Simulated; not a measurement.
# BrCl (bromine chloride) at MP2/STO-3G

What is the vertical singlet–triplet gap of BrCl (bromine chloride) at MP2/STO-3G? 

Program for the calculation: unnamed code.

44 further runs of the same task are left out: 6 that didn't finish, 38 set aside as unsound or not needed.

**Experimental background.**

The values below refer to the gaseous diatomic molecule and come from reference works.

Microwave spectroscopy gives an equilibrium bond length r_e of 2.136091 ± 0.000021 Å [4]. Other compiled bond lengths are 2.138 Å [6] and 2.14 Å, the latter resting mainly on molecular spectroscopy [5]. Because r_e refers to the minimum of the potential curve, it can be compared directly with a calculated minimum, without a vibrational correction.

The energy for dissociation into gaseous Br and Cl atoms is listed as 51.5 kcal/mol at 298 K [1]. Compiled bond energies are 51.5 kcal/mol [2] and 52.1 kcal/mol [3]. The formation enthalpy at 298 K, combined with the well-known enthalpies of the atoms, leads to slightly more than 52 kcal/mol, which favours the higher figure at that temperature. A static calculation without spin–orbit coupling should give a larger well depth. Fine structure of the separated atoms, chiefly bromine, lowers the measured energy by about 4 kcal/mol, and zero-point motion lowers it by a further 0.6 kcal/mol or so. Thermal enthalpy at 298 K restores about 0.7 kcal/mol.

The standard enthalpy of formation of the gas is 14.6 kJ/mol [7], also given as 3.50 kcal/mol at 298 K [8]. At 0 K it is 5.28 kcal/mol [9]. The two temperatures involve different reference states, since bromine is liquid at 298 K and crystalline at 0 K.

The electric dipole moment has a magnitude of 0.52 D [10].

The nuclear quadrupole coupling constant eQq/h of ³⁵Cl, from hyperfine structure in the microwave rotational spectrum, is −103.6 MHz [12]; a 1955 compilation gives the same magnitude [11]. This is an early value, and later microwave work puts the magnitude roughly 1 % lower. For ⁷⁹Br the magnitude is 876.8 MHz [11].

Sources

[1] a printed reference work, on bond dissociation energies of gaseous molecules
[2] a printed reference work, on lone pairs, electronegativity and diatomic bond energies
[3] a printed reference work, on bond properties of heteronuclear diatomic molecules
[4] a printed reference work, on nuclear moments and diatomic microwave bond lengths
[5] a printed reference work, on bond energies and bond lengths of simple molecules
[6] a printed reference work, on bond force constants and lengths of diatomic molecules
[7] a printed reference work, on standard thermodynamic properties of inorganic substances
[8] a printed reference work, on thermodynamic properties of gaseous interhalogen compounds
[9] a printed reference work, on thermochemical properties of bromine and cadmium compounds
[10] a printed reference work, on molecular shape, bond polarity and dipole moments
[11] a printed reference work, on nuclear quadrupole coupling in diatomic halides
[12] a printed reference work, on nuclear quadrupole coupling constants and chemical bonding

This is context; the session makes no direct comparison.

### 1 The structure to begin with

The species is BrCl (2 atoms), meant as a singlet with charge 0. SMILES: `ClBr`. The bond length is the measured one.

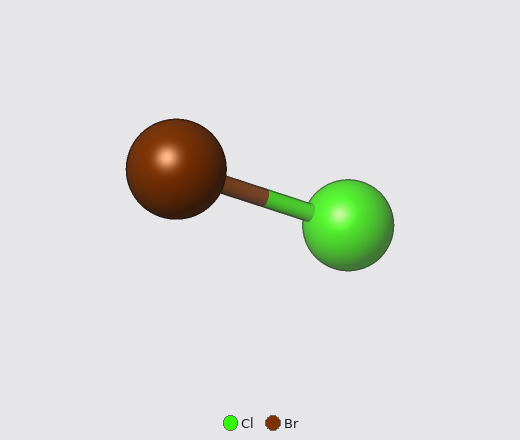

Viewed from a chosen angle; chlorine green, bromine brown.

### 2 A single-point energy at MP2/STO-3G

job.yaml

```yaml
crystal:
  periodic: [false, false, false]
  atoms:
    - {symbol: Cl, position_ang: [0.000000, 0.000000, 0.000000]}
    - {symbol: Br, position_ang: [0.000000, 0.000000, 2.136065]}
basis:
  gaussian:
    orbitals: STO-3G
magnetization:
  spin_polarized: false
correlation:
  method: mp2
  frozen_orbitals: {Br: 9, Cl: 5}
accuracy: high
```

The run is started by

```
$ dft run job.yaml --threads 1 --pin off --max-ram 2610MiB --events-out events.jsonl --progress --plain --runs-dir runs
```

The program printed:

```text
Warning: RAYON_NUM_THREADS=1 ignored (pool sized by the plan → 1); use --threads N
Functional definition: HF
  name "HF"
  exchange = exact_x
  correlation = 0
370 factors; integrals over basis functions are off by at most 6.0e-9 eV
mean field evaluation 1: about -81612.8756 eV, gradient 5.8e0 eV
mean field evaluation 2: about -81612.9301 eV, gradient 5.9e0 eV
mean field evaluation 4: about -81613.1054 eV, gradient 4.4e-2 eV
mean field evaluation 8: about -81613.1053 eV, gradient 5.1e-6 eV
mean field -81613.10528899 eV, -2999.2263000206 hartree, gradient 1.0e-8 eV, S^2 0.000000; 0 other end points of the search recorded, 0 dependent functions left out
14 core orbitals not correlated: weight in the atoms' cores, before any rotation towards them, 1.000 or more for the frozen orbitals, at most 0.000 for the correlated occupied ones
reference -81613.10528899 eV, -2999.2263000206 hartree; 12, 12 occupied and 1, 1 virtual orbitals, 370 factors
second order -0.46644009 eV of doubles, -0.00000000 eV of singles
Total energy: -81613.57172908 eV, -2999.2434413777 hartree
```

Run time: 0.36 s. Hardware: 1 thread of Intel Xeon Platinum 8259CL at 2.50GHz (Skylake/Cascade Lake), shared host.

### 3 The triplet

input.yaml

```yaml
crystal:
  periodic: [false, false, false]
  atoms:
    - symbol: Cl
      position_ang: [0.000000, 0.000000, 0.000000]
    - symbol: Br
      position_ang: [0.000000, 0.000000, 2.136065]
basis:
  gaussian:
    orbitals: STO-3G
magnetization:
  spin_polarized: true
  initial_magnetization: 2
correlation:
  method: mp2
  frozen_orbitals: {Br: 9, Cl: 5}
accuracy: high
```

The run is started by

```
$ dft run input.yaml --threads 1 --pin off --max-ram 2610MiB --events-out events.jsonl --progress --plain --runs-dir runs
```

The program printed:

```text
Warning: RAYON_NUM_THREADS=1 ignored (pool sized by the plan → 1); use --threads N
[... 4 set-up lines as earlier in the session ...]
370 factors; integrals over basis functions are off by at most 6.0e-9 eV
mean field evaluation 1: about -81609.4004 eV, gradient 2.9e0 eV
mean field evaluation 2: about -81609.5090 eV, gradient 2.9e0 eV
mean field evaluation 4: about -81609.6722 eV, gradient 5.9e-1 eV
mean field evaluation 8: about -81609.7205 eV, gradient 9.5e-3 eV
mean field evaluation 16: about -81609.7205 eV, gradient 4.2e-3 eV
mean field -81609.72047516 eV, -2999.1019104069 hartree, gradient 2.8e-8 eV, S^2 2.000000; 2 other end points of the search recorded, 0 dependent functions left out
14 core orbitals not correlated: weight in the atoms' cores, before any rotation towards them, 1.000 or more for the frozen orbitals, at most 0.000 for the correlated occupied ones
reference -81609.72047516 eV, -2999.1019104069 hartree; 13, 11 occupied and 0, 2 virtual orbitals, 370 factors
second order -0.12567550 eV of doubles, -0.00000000 eV of singles
Total energy: -81609.84615066 eV, -2999.1065288962 hartree
```

It took 0.5 s on 1 thread of Intel Xeon Platinum 8259CL at 2.50GHz (Skylake/Cascade Lake), shared host; peak memory 0.094 GiB.

### 4 Summary of results

At MP2/STO-3G, 14 core orbitals frozen:

```
                                             quantity           value
                                singlet: total energy  -2999.24344 Eh
singlet: correlation energy (14 core orbitals frozen)       -17.1 mEh
                                triplet: total energy  -2999.10653 Eh
triplet: correlation energy (14 core orbitals frozen)        -4.6 mEh
           triplet: ⟨S²⟩ of the reference determinant           2.000
     vertical energy of the triplet above the singlet        3.726 eV
```

**Reading.** At this shape the triplet lies 3.73 eV (86 kcal/mol) above the singlet. In a minimal basis such a difference can be off by several eV, whatever the method.
